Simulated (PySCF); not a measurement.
**SiH3 (silyl radical) at 4 levels**

Aim: a comparison of 4 runs (UMP2/6-31G, UCISD/6-31G, UCCSD(T)/6-31G, FCI/6-31G) of SiH3 (silyl radical). 

Program for the calculation: PySCF 2.14.0.

9 further runs of the same task are left out: 2 that didn't finish, 7 set aside as unsound or not needed.

**Experimental background.**

The silyl radical is a pyramid of $C_{3v}$ symmetry with three Si–H bonds and an unpaired electron in a silicon orbital of mixed 3s and 3p character; the values below are compiled ones from reference works. The 3p part of that orbital appears in ESR of the radical isolated in krypton, where the $^{29}\mathrm{Si}$ anisotropic coupling constant $B$ has a magnitude of $24$ G [5]. The isotropic $^{1}\mathrm{H}$ coupling of the matrix-trapped radical is $8.1$ G [6]. In krypton the radical rotates, and the observed $g_\perp = 2.005$ and $g_\parallel = 2.007$ [5] are motional averages, not the principal values of a fixed molecule.

The pyramid inverts through a planar form, and its umbrella mode $\nu_2$ ($A_1$) lies at $727.9\ \mathrm{cm^{-1}}$ in the gas [4]. This is an anharmonic interval in a double-well potential, so a harmonic frequency computed at the pyramidal minimum should lie above it.

For the energy of the bonds, the enthalpy of formation of the gas at $298$ K is given as $205.4 \pm 13$ kJ/mol [1] and as $200.4 \pm 2.5$ kJ/mol [2], which agree within their uncertainties. The $\mathrm{H_2Si{-}H}$ dissociation energy is listed as $268$ kJ/mol [3], which is low against the usual value of about $290$ kJ/mol and is doubtful as a benchmark. Adding an electron to the half-filled orbital releases $1.406$ eV, the electron affinity [3].

Sources

[1] a printed reference work, on heats of formation of free radicals
[2] a printed reference work, on enthalpies of formation of free radicals
[3] a printed reference work, on structure and properties of AH3 type molecules
[4] a printed reference work, on vibrational frequencies of pyramidal XH3 molecules
[5] a printed reference work, on ESR of matrix-isolated Group IV hydride radicals
[6] a printed reference work, on EPR hyperfine couplings of small inorganic radicals

This is context; the session makes no direct comparison.

### 1 Starting point

SiH3 has 4 atoms, charge 0, and is taken as a doublet. As SMILES, `[SiH3]`. The Si1–H4 distance was set to 4.161 Å, away from the relaxed value. At this shape a bond of the SMILES string is far longer than usual.

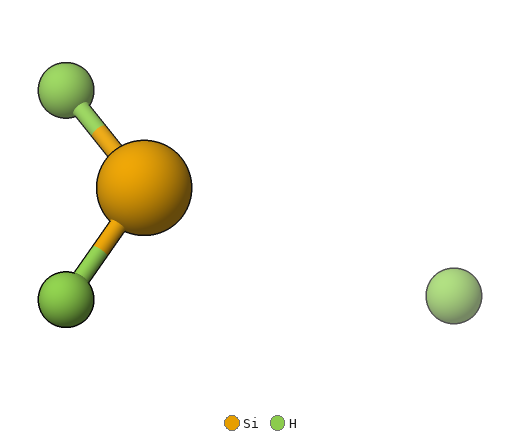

The structure, seen from a chosen angle (silicon amber, hydrogen green).

### 2 The energy at UMP2/6-31G (run 1)

input.py

```python
from pyscf import gto, mp

mol = gto.Mole()
mol.atom = [
    ('Si', (1.954573, -1.449159, 1.376686)),
    ('H', (2.219943, -0.756959, 2.664616)),
    ('H', (1.436753, -2.823909, 1.600846)),
    ('H', (-0.628890, 0.763250, -1.019990)),
]
mol.spin = 1
mol.verbose = 4
mol.max_memory = 1860
mol.basis = '6-31g'
mol.build()

mf = mol.UHF()
mf.conv_tol = 1e-10
mf.kernel()
if not mf.converged:
    mf = mf.newton().run(mf.mo_coeff, mf.mo_occ)

pt = mp.MP2(mf, frozen=5).run()
e_final = pt.e_tot
print('Final energy', e_final)
```

On the command line:

```bash
$ OMP_NUM_THREADS=1 python input.py
```

Output:

```text
PySCF version 2.14.0

[INPUT] num. atoms = 4
[INPUT] num. electrons = 17
[INPUT] charge = 0
[INPUT] spin (= nelec alpha-beta = 2S) = 1
[INPUT] symmetry False subgroup None
[INPUT] Mole.unit = angstrom
[INPUT] Symbol           X                Y                Z      unit          X                Y                Z       unit  Magmom
[INPUT]  1 Si     1.954573000000  -1.449159000000   1.376686000000 AA    3.693607660470  -2.738513620949   2.601559499523 Bohr   0.0
[INPUT]  2 H      2.219943000000  -0.756959000000   2.664616000000 AA    4.195084282145  -1.430445197525   5.035394467134 Bohr   0.0
[INPUT]  3 H      1.436753000000  -2.823909000000   1.600846000000 AA    2.715069678647  -5.336414610694   3.025160507605 Bohr   0.0
[INPUT]  4 H     -0.628890000000   0.763250000000  -1.019990000000 AA   -1.188429862478   1.442333464574  -1.927501749795 Bohr   0.0

nuclear repulsion = 12.1829937811991
number of shells = 13
number of NR pGTOs = 58
number of NR cGTOs = 19
basis = 6-31g
ecp = {}

[... 77 lines left out ...]
converged SCF energy = -290.458771927802  <S^2> = 0.75008959  2S+1 = 2.0000896
[... 1 line left out ...]
******** <class 'pyscf.mp.ump2.UMP2'> ********
nocc = (np.int64(4), np.int64(3)), nmo = (14, 14)
frozen orbitals 5
E(UMP2) = -290.502046590074  E_corr = -0.0432746622721141
E(SCS-UMP2) = -290.50835742239  E_corr = -0.0495854945880724
E_corr(same-spin) = -0.00270473092899754
E_corr(oppo-spin) = -0.0405699313431166
Final energy -290.50204659007414
```

It took 0.91 s on 1 thread of Arm Neoverse V1, shared host; peak memory 0.12 GiB.

### 3 The energy at UCISD/6-31G (run 2)

run.py

```python
from pyscf import gto, scf, ci

molecule = gto.M(
    atom=[
    ('Si', (1.954573, -1.449159, 1.376686)),
    ('H', (2.219943, -0.756959, 2.664616)),
    ('H', (1.436753, -2.823909, 1.600846)),
    ('H', (-0.628890, 0.763250, -1.019990)),
],
    verbose=3,
    charge=0,
    spin=1,
    max_memory=1860,
    basis='6-31g',
)

calc0 = scf.UHF(molecule)
calc0.conv_tol = 1e-10
calc0.kernel()
if not calc0.converged:
    calc0 = calc0.newton().run(calc0.mo_coeff, calc0.mo_occ)

cisd = ci.CISD(calc0, frozen=5)
cisd.kernel()
etot = cisd.e_tot
print('Final energy', etot)
```

On the command line:

```bash
$ OMP_NUM_THREADS=1 python run.py
```

Output:

```text
converged SCF energy = -290.458771927802  <S^2> = 0.75008959  2S+1 = 2.0000896
E(UCISD) = -290.5194116103232  E_corr = -0.06063968252114155
Final energy -290.5194116103232
```

Wall time 0.87 s (1 thread of Arm Neoverse V1, shared host); peak memory 0.1 GiB.

Run 3 isn't shown in full; the table further down has it.

### 4 The energy at FCI/6-31G (run 4)

calc.py

```python
from pyscf import gto, scf, mcscf

mol = gto.Mole()
mol.atom = '''
Si   1.954573  -1.449159   1.376686
H    2.219943  -0.756959   2.664616
H    1.436753  -2.823909   1.600846
H   -0.628890   0.763250  -1.019990
'''
mol.basis = '6-31g'
mol.max_memory = 1860
mol.charge = 0
mol.verbose = 3
mol.spin = 1
mol.build()

mf = scf.ROHF(mol)
mf.conv_tol = 1e-10
mf.kernel()
if not mf.converged:
    mf = mf.newton().run(mf.mo_coeff, mf.mo_occ)

cas = mcscf.CASCI(mf, mf.mo_coeff.shape[-1] - 5, (mol.nelec[0] - 5, mol.nelec[1] - 5))  # full CI above the frozen core
cas.fix_spin_(ss=0.75)
cas.kernel()
etot = cas.e_tot
print(f'total energy: {etot:.8f} hartree')
```

On the command line:

```bash
$ OMP_NUM_THREADS=1 python calc.py
```

Output:

```text
converged SCF energy = -290.458768250956
CASCI E = -290.522574663082  E(CI) = -9.15953180009757  S^2 = 0.7500000
total energy: -290.52257466 hartree
```

Wall time 26 s (1 thread of Arm Neoverse V1, shared host); peak memory 0.2 GiB.

### 5 The series

```tsv
run	level	energy (Eh)	dipole moment (D) of the reference	HOMO energy (eV)	LUMO energy (eV)	wall time
1	UMP2/6-31G	-290.502047	1.49	-8.36	0.06	0.91 s
2	UCISD/6-31G	-290.519412	1.49	-8.36	0.06	0.87 s
3	UCCSD(T)/6-31G	-290.522245	1.49	-8.36	0.06	1.1 s
4	FCI/6-31G	-290.522575	1.49	–	–	26 s
```

### 6 What came out

```
                                          quantity          value
                               run 4: total energy  -290.52257 Eh
       run 4: dipole moment (Hartree–Fock density)         1.49 D
run 4: correlation energy (5 core orbitals frozen)      -63.8 mEh
```

**Reading.** Against full CI in this basis: UMP2 +20.5 mEh; UCISD +3.2 mEh; UCCSD(T) +0.3 mEh. All runs together took 28 s, the longest 26 s.
